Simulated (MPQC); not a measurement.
# IF (iodine monofluoride) at 4 levels

Aim: a comparison of 4 runs (HF/STO-3G, HF/3-21G, SVWN2/jorge-DZP, BP86/6-311G**) of IF (iodine monofluoride). 

The calculation is run with MPQC 2.3.1.

5 further runs of the same task are left out: 1 that didn't finish, 4 set aside as unsound or not needed.

**What is known from experiment.**

Q: How long is the bond?
A: Microwave spectroscopy gives an equilibrium distance rₑ of 1.9097813 ± 0.0000038 Å, a compiled value [4] that compares directly with the minimum of a calculated potential curve. An older compiled length, 1.906 Å [5], is about 0.004 Å shorter and is best set aside.

Q: How strong is the bond?
A: Reference works give a dissociation energy of 66.2 kcal/mol [6] and an experimental bond energy of 67.0 kcal/mol [7]. The calculated well depth should lie higher than a dissociation energy from the ground vibrational level by the zero-point energy, roughly 0.9 kcal/mol. Leaving out spin-orbit coupling raises the calculated bond energy by a further 7 kcal/mol or so, mainly because the free iodine atom is then not stabilised.

Q: What is the enthalpy of formation?
A: For the gas formed from the elements, compiled values are −94.8 ± 3.8 kJ/mol at 298 K [2] and a standard value of −22.86 kcal/mol [1]; these agree within the stated uncertainty. At 0 K they are −92.9 ± 3.8 kJ/mol [2] and −22.192 ± 0.9 kcal/mol [3], which are nearly identical once converted.

Q: How much energy removes an electron?
A: The compiled first ionization energy is 10.62 eV, from experimental work of 1984 [2]. Spin-orbit splitting of the cation's ²Π ground state lowers the first threshold by roughly 0.3 eV relative to a calculation without it.

Sources

[1] a printed reference work, on standard formation enthalpies of inorganic substances
[2] a printed reference work, on gas-phase ionization energies and ion formation enthalpies
[3] a printed reference work, on enthalpies of formation of small gas molecules
[4] a printed reference work, on nuclear moments and diatomic microwave bond lengths
[5] a printed reference work, on bond force constants and lengths of diatomic molecules
[6] a printed reference work, on thermodynamic properties of gaseous interhalogen compounds
[7] a printed reference work, on polar covalence and bond energies of gaseous halides

This is context; the session makes no direct comparison.

## Step 1: The system as given

IF: 2 atoms, total charge 0, spin state singlet. SMILES: `FI`. The bond length is the measured one.

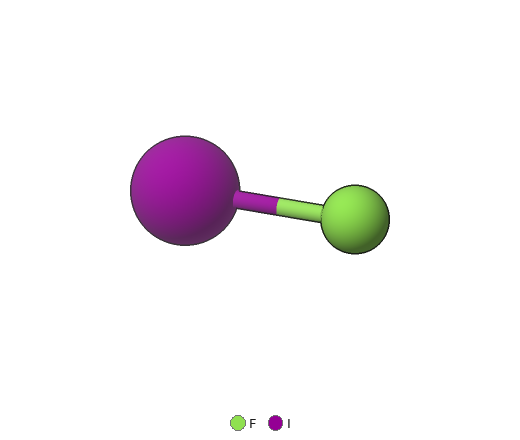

The structure, seen from a chosen angle (fluorine green, iodine purple).

## Step 2: Energy and forces at HF/STO-3G (run 1)

run.in

```
% emacs should use -*- KeyVal -*- mode
molecule<Molecule>: (
  symmetry = c1
  unit = angstrom
  { atoms geometry } = {
    F  [ 0.000000 0.000000 0.000000 ]
    I  [ 0.000000 0.000000 1.909759 ]
  }
)
basis<GaussianBasisSet>: (
  name = "STO-3G"
  molecule = $:molecule
  basisdir = "."
  puream = yes
)
mpqc: (
  checkpoint = no
  savestate = no
  restart = no
  do_energy = yes
  do_gradient = yes
  optimize = no
  mole<CLHF>: (
    molecule = $:molecule
    basis = $:basis
    total_charge = 0
    memory = 1000000000
    print_evals = yes
    maxiter = 120
    value_accuracy = 1e-08
  )
)
```

The basis set STO-3G is read from a file made from the Basis Set Exchange's data (not shown).

Run with:

```
mpqc run.in > run.out
```

Log:

```text
MPQC: Massively Parallel Quantum Chemistry
[...]
  CLSCF::init: total charge = 0
[...]
  nbasis = 32
[...]
  iter     1 energy = -6947.4974951392 delta = 6.31294e-01
[...]
  LUMO is    32   A =   0.243746
  total scf energy = -6948.6649315675
[...]
Value of the MolecularEnergy: -6948.6649315675
  Gradient of the MolecularEnergy:
      1   -0.0000000000
      2    0.0000000000
      3    0.0335203325
      4    0.0000000000
      5   -0.0000000000
      6   -0.0335203325
  Function Parameters:
    value_accuracy    = 7.929150e-09 (1.000000e-08) (computed)
    gradient_accuracy = 7.929150e-07 (1.000000e-06) (computed)
    hessian_accuracy  = 0.000000e+00 (1.000000e-04)
[...]
      symmetry = c1
[...]
```

Run time: 0.3 s. Hardware: 1 thread of Arm Neoverse V2, shared host.

## Step 3: Energy and forces at HF/3-21G (run 2)

run.in, as its differences from that of step 2:

```diff
@@ -1,2 +1 @@
-% emacs should use -*- KeyVal -*- mode
 molecule<Molecule>: (
@@ -10,3 +9,3 @@
 basis<GaussianBasisSet>: (
-  name = "STO-3G"
+  name = "3-21G"
   molecule = $:molecule
```

The basis set 3-21G is read from a file made from the Basis Set Exchange's data (not shown).

Run with:

```
mpqc run.in > run.out
```

Log:

```text
MPQC: Massively Parallel Quantum Chemistry
[...]
  CLSCF::init: total charge = 0
[...]
  nbasis = 40
[...]
  iter     1 energy = -6981.0937764772 delta = 4.79698e-01
[...]
  LUMO is    32   A =   0.048353
  total scf energy = -6986.1545372648
[...]
Value of the MolecularEnergy: -6986.1545372648
  Gradient of the MolecularEnergy:
      1   -0.0000000000
      2    0.0000000000
      3    0.0115908951
      4    0.0000000000
      5   -0.0000000000
      6   -0.0115908951
  Function Parameters:
    value_accuracy    = 6.594786e-09 (1.000000e-08) (computed)
    gradient_accuracy = 6.594786e-07 (1.000000e-06) (computed)
    hessian_accuracy  = 0.000000e+00 (1.000000e-04)
[...]
      symmetry = c1
[...]
```

It took 0.48 s on 1 thread of Arm Neoverse V2, shared host.

Run 3 isn't shown in full; the table further down has it.

## Step 4: Energy and gradient at BP86/6-311G(d,p) (run 4)

job.in

```
% emacs should use -*- KeyVal -*- mode
molecule<Molecule>: (
   symmetry = c1
   unit = bohr
   { atoms geometry } = {
      F  [ 0.00000000   0.00000000   0.00000000 ]
      I  [ 0.00000000   0.00000000   3.60892147 ]
   }
)
basis<GaussianBasisSet>: (
   name = "6-311G**"
   molecule = $:molecule
   basisdir = "."
   puream = yes
)
mpqc: (
   checkpoint = no
   savestate = no
   restart = no
   do_energy = yes
   do_gradient = yes
   optimize = no
   mole<CLKS>: (
      molecule = $:molecule
      basis = $:basis
      total_charge = 0
      memory = 1000000000
      print_evals = yes
      maxiter = 120
      value_accuracy = 1e-08
      functional<StdDenFunctional>: ( name = "BP86" )
      integrator<RadialAngularIntegrator>: ( grid = xfine )
   )
)
```

The basis set 6-311G** is read from a file made from the Basis Set Exchange's data (not shown).

Run with:

```
mpqc job.in > job.out
```

Log:

```text
MPQC: Massively Parallel Quantum Chemistry
[...]
  CLSCF::init: total charge = 0
[...]
  nbasis = 80
[...]
  WARNING: BeckeIntegrationWeight usually uses the atomic maximum
           probability radius, however this is not available for
[...]
  Integrated electron density error = 0.007865703622
  iter     1 energy = -6853.5713757697 delta = 1.57766e-01
[...]
  Integrated electron density error = 0.000001560218
  iter    24 energy = -7019.9021358600 delta = 3.52395e-07
  Integrated electron density error = 0.000001560219
  iter    25 energy = -7019.9021358600 delta = 5.28596e-08
  Integrated electron density error = 0.000001560221
  iter    26 energy = -7019.9021358600 delta = 2.16983e-08
[...]
  LUMO is    32   A =  -0.166447
  total scf energy = -7019.9021358600
[...]
  Integrated electron density error = 0.000001559164
  Total Gradient:
[...]
Value of the MolecularEnergy: -7019.9021358600
  Gradient of the MolecularEnergy:
      1    0.0000000000
      2    0.0000000000
      3    0.0368856723
      4   -0.0000000000
      5   -0.0000000000
      6   -0.0368856723
  Closed Shell Kohn-Sham (CLKS) Parameters:
    Function Parameters:
      value_accuracy    = 9.898011e-09 (1.000000e-08) (computed)
      gradient_accuracy = 9.898011e-07 (1.000000e-06) (computed)
      hessian_accuracy  = 0.000000e+00 (1.000000e-04)
[...]
        symmetry = c1
[...]
```

It took 33 s on 1 thread of Arm Neoverse V2, shared host; peak memory 0.5 GiB.

## Step 5: The series

| run | level | task | SCF convergence threshold | energy (Eh) | HOMO energy (eV) | LUMO energy (eV) | HOMO–LUMO gap (eV) | wall time |
| --- | --- | --- | --- | --- | --- | --- | --- | --- |
| 1 | HF/STO-3G | gradient | 1e-08 | -6948.664932 | -7.93 | 6.63 | 14.56 | 0.3 s |
| 2 | HF/3-21G | gradient | 1e-08 | -6986.154537 | -10.59 | 1.32 | 11.91 | 0.48 s |
| 3 | SVWN2/jorge-DZP | energy | – | -7007.859201 | -6.87 | -4.71 | 2.17 | 6 s |
| 4 | BP86/6-311G** | gradient | 1e-08 | -7019.902136 | -6.84 | -4.53 | 2.31 | 33 s |

## Step 6: Summary of results

```
                       quantity           value
            run 4: total energy  -7019.90214 Eh
             run 4: HOMO energy        -6.84 eV
             run 4: LUMO energy        -4.53 eV
           run 4: HOMO–LUMO gap         2.31 eV
run 4: largest force on an atom      1.897 eV/Å
```

The HOMO–LUMO gap runs from 2.17 eV (SVWN2/jorge-DZP) to 14.56 eV (HF/STO-3G). The two ends differ in method and basis. Totals of different functionals can't be ranked against each other. In run 1 the basis is minimal, so the values are rough. In runs 1, 2, 3, 4 relativity is left out where basis or elements ask for it. All runs together took 40 s, the longest 33 s.
